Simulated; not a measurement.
# One shape, several levels: PO (Phosphorus monoxide)

Aim: a comparison of 4 runs (UHF/STO-3G, UCAM-B3LYP/STO-3G, UPBE/STO-3G, UMP2/STO-3G) of PO (Phosphorus monoxide). 

The results are computed with an electronic-structure code.

48 further runs of the same task are left out: 7 that didn't finish, 41 set aside as unsound or not needed.

**Experimental background.**

Q: How long is the bond?
A: Ultraviolet spectroscopy gives an equilibrium length $r_e = 1.4759$ Å [6]. An older compiled distance is $147.4$ pm [5]. Another old value, $1.449$ Å [4], is too short: it disagrees with the rotational constant below, whereas $1.4759$ Å fits it.

Q: What is the rotational constant?
A: For $^{31}\mathrm{P}^{16}\mathrm{O}$ in its $X\,^2\Pi$ ground state, the compiled $B_e$ is $0.7337$ cm$^{-1}$ [1].

Q: How far is the ground state split?
A: The two components of $X\,^2\Pi$ lie $223.8$ cm$^{-1}$ apart, an old value read from the heads of electronic bands [8].

Q: How strongly does PO bind an electron?
A: Compiled electron affinities of the neutral radical are $1.092$ eV [3] and $1.11$ eV [2], the latter being the older value. Spin-orbit coupling lowers neutral PO by half the doublet splitting, so a calculation without it overestimates the affinity by roughly $0.01$ eV on this account.

Q: How strong is the bond?
A: The compiled bond energy is $141$ kcal/mol [7]. Zero-point vibration takes up roughly $2$ kcal/mol of the well depth, so a static calculation should give a larger figure than a dissociation energy counted from the lowest vibrational level.

Sources

[1] a printed reference work, on spectroscopic constants of diatomic molecules
[2] a printed reference work, on molecular dipole moments, polarizabilities and electron affinities
[3] a printed reference work, on electron affinities of atoms and small molecules
[4] a printed reference work, on dissociation energies and lengths of chemical bonds
[5] a printed reference work, on bond energies and lengths of gaseous monoxides
[6] a printed reference work, on gas-phase molecular structures of inorganic molecules
[7] a printed reference work, on lone pairs, electronegativity and diatomic bond energies
[8] a printed reference work, on spectroscopic constants of diatomic molecules

The runs below aren't set against these values.

## 1. The molecule

PO has 2 atoms, charge 0, and is taken as a doublet. As SMILES, `O=[P]`. The P2–O1 distance was set to 1.819 Å, away from the relaxed value.

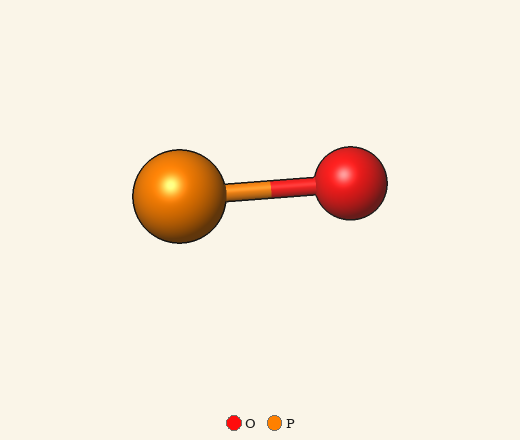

Viewed from a chosen angle; oxygen red, phosphorus orange.

## 2. The energy at UHF/STO-3G (run 1)

Input file in.yaml:

```yaml
crystal:
  periodic: [false, false, false]
  atoms:
    - symbol: O
      position_ang: [0.000000, 0.000000, -0.363810]
    - symbol: P
      position_ang: [0.000000, 0.000000, 1.455090]
basis:
  gaussian:
    orbitals: STO-3G
magnetization:
  spin_polarized: true
  initial_magnetization: 1
hamiltonian:
  xc: hf
accuracy: high
```

Run with:

```sh
$ dft run in.yaml --threads 1 --pin off --max-ram 2610MiB --events-out events.jsonl --progress --plain --runs-dir runs
```

Standard output:

```text
Warning: RAYON_NUM_THREADS=1 ignored (pool sized by the plan → 1); use --threads N
Functional definition: HF
  name "HF"
  exchange = exact_x
  correlation = 0
224 factors; integrals over basis functions are off by at most 2.1e-8 eV
mean field evaluation 1: about -11165.2943 eV, gradient 2.7e1 eV
mean field evaluation 2: about -11165.3260 eV, gradient 2.7e1 eV
mean field evaluation 4: about -11172.3887 eV, gradient 1.2e0 eV
mean field evaluation 8: about -11172.4438 eV, gradient 9.5e-1 eV
mean field evaluation 16: about -11175.9223 eV, gradient 2.7e-1 eV
mean field evaluation 32: about -11175.9123 eV, gradient 1.8e-4 eV
mean field evaluation 64: about -11175.0292 eV, gradient 4.9e-1 eV
mean field evaluation 96: about -11172.3748 eV, gradient 1.1e0 eV
mean field -11175.91231465 eV, -410.7072022579 hartree, gradient 1.8e-8 eV, S^2 1.775628; 6 other end points of the search recorded, 0 dependent functions left out
reference -11175.91231465 eV, -410.7072022579 hartree; 12, 11 occupied and 2, 3 virtual orbitals, 224 factors
Total energy: -11175.91231465 eV, -410.7072022579 hartree
```

Wall time 0.18 s (1 thread of Intel Xeon Platinum 8375C at 2.90GHz (Ice Lake), shared host).

## 3. The energy at UCAM-B3LYP/STO-3G (run 2)

Input file molecule.yaml:

```yaml
basis:
  gaussian:
    orbitals: STO-3G
crystal:
  periodic: [false, false, false]
  atoms:
    - {symbol: O, position_ang: [0.000000, 0.000000, -0.363810]}
    - {symbol: P, position_ang: [0.000000, 0.000000, 1.455090]}
hamiltonian:
  xc: {name: CAM-B3LYP}
accuracy: high
magnetization:
  spin_polarized: true
  initial_magnetization: 1
```

Run with:

```sh
$ dft run molecule.yaml --threads 1 --pin off --max-ram 2610MiB --events-out events.jsonl --progress --plain --runs-dir runs
```

Standard output:

```text
Warning: RAYON_NUM_THREADS=1 ignored (pool sized by the plan → 1); use --threads N
Functional definition: CAM-B3LYP
  name "CAM-B3LYP"
  parameter alpha = 0.19
  parameter beta = 0.46
  parameter omega = 0.33/bohr
  parameter ac = 0.81
  exchange = (1 - alpha - beta)*b88_x + beta*b88_x_sr(omega) + alpha*exact_x + beta*exact_x_lr(omega)
  correlation = (1 - ac)*vwn5_c + ac*lyp_c
224 factors; integrals over basis functions are off by at most 2.1e-8 eV
99 factors; integrals over basis functions are off by at most 6.7e-10 eV
mean field evaluation 1: about -11189.0052 eV, gradient 3.0e1 eV
mean field evaluation 2: about -11131.4880 eV, gradient 7.5e1 eV
mean field evaluation 4: about -11195.4648 eV, gradient 1.5e1 eV
mean field evaluation 8: about -11196.6310 eV, gradient 7.6e0 eV
mean field evaluation 16: about -11196.9438 eV, gradient 6.2e-2 eV
mean field evaluation 32: about -11196.2189 eV, gradient 1.1e1 eV
mean field evaluation 64: about -11197.3348 eV, gradient 6.3e-8 eV
mean field -11197.33482658 eV, -411.4944650508 hartree, gradient 6.3e-8 eV, S^2 1.374611; 3 other end points of the search recorded, 0 dependent functions left out
reference -11197.33483517 eV, -411.4944653663 hartree; 12, 11 occupied and 2, 3 virtual orbitals, 224 factors
Total energy: -11197.33483517 eV, -411.4944653663 hartree
```

Wall time 2.2 s (1 thread of Intel Xeon Platinum 8375C at 2.90GHz (Ice Lake), shared host).

Run 3 isn't shown in full; the table further down has it.

## 4. A single-point energy at UMP2/STO-3G (run 4)

Input file run.yaml:

```yaml
crystal:
  periodic: [false, false, false]
  atoms:
    - {symbol: O, position_ang: [0.000000, 0.000000, -0.363810]}
    - {symbol: P, position_ang: [0.000000, 0.000000, 1.455090]}
basis:
  gaussian: {orbitals: STO-3G}
magnetization: {spin_polarized: true, initial_magnetization: 1}
correlation: {method: mp2, frozen_orbitals: {O: 1, P: 5}}
accuracy: high
```

Run with:

```sh
$ dft run run.yaml --threads 1 --pin off --max-ram 2610MiB --events-out events.jsonl --progress --plain --runs-dir runs
```

Standard output:

```text
Warning: RAYON_NUM_THREADS=1 ignored (pool sized by the plan → 1); use --threads N
Functional definition: HF
  name "HF"
  exchange = exact_x
  correlation = 0
224 factors; integrals over basis functions are off by at most 2.1e-8 eV
mean field evaluation 1: about -11165.2943 eV, gradient 2.7e1 eV
mean field evaluation 2: about -11165.3260 eV, gradient 2.7e1 eV
mean field evaluation 4: about -11172.3887 eV, gradient 1.2e0 eV
mean field evaluation 8: about -11172.4438 eV, gradient 9.5e-1 eV
mean field evaluation 16: about -11175.9223 eV, gradient 2.7e-1 eV
mean field evaluation 32: about -11175.9123 eV, gradient 1.8e-4 eV
mean field evaluation 64: about -11175.5941 eV, gradient 4.3e0 eV
mean field evaluation 96: about -11175.9233 eV, gradient 2.5e-3 eV
mean field evaluation 128: about -11172.3568 eV, gradient 1.2e0 eV
mean field -11175.91231465 eV, -410.7072022579 hartree, gradient 1.8e-8 eV, S^2 1.775628; 7 other end points of the search recorded, 0 dependent functions left out
6 core orbitals not correlated: weight in the atoms' cores, before any rotation towards them, 1.000 or more for the frozen orbitals, at most 0.000 for the correlated occupied ones
reference -11175.91231465 eV, -410.7072022579 hartree; 6, 5 occupied and 2, 3 virtual orbitals, 224 factors
second order -0.73908980 eV of doubles, -0.00000000 eV of singles
Total energy: -11176.65140445 eV, -410.7343633070 hartree
```

It took 0.28 s on 1 thread of Intel Xeon Platinum 8375C at 2.90GHz (Ice Lake), shared host.

## 5. All runs side by side

```csv
run,level,frozen core orbitals,energy (Eh),⟨S²⟩,wall time
1,UHF/STO-3G,–,-410.707202,1.776,0.18 s
2,UCAM-B3LYP/STO-3G,–,-411.494465,1.375,2.2 s
3,UPBE/STO-3G,–,-411.319657,0.761,1.8 s
4,UMP2/STO-3G,6,-410.734363,1.776,0.28 s
```

## 6. Results

| quantity | value |
| --- | --- |
| run 4: total energy | -410.73436 Eh |
| run 4: correlation energy (6 core orbitals frozen) | -27.2 mEh |
| run 4: ⟨S²⟩ of the reference determinant | 1.776 |

In words: Totals of different functionals can't be ranked against each other. In runs 1, 2, 3, 4 the basis is minimal, so the values are rough. Spin contamination of the reference: run 1 ⟨S²⟩ = 1.78, run 4 ⟨S²⟩ = 1.78, run 2 ⟨S²⟩ = 1.37. Where it is this large, the reference is a mixture of spin states, and values that rest on it are in doubt. All runs together took 4.4 s, the longest 2.2 s.
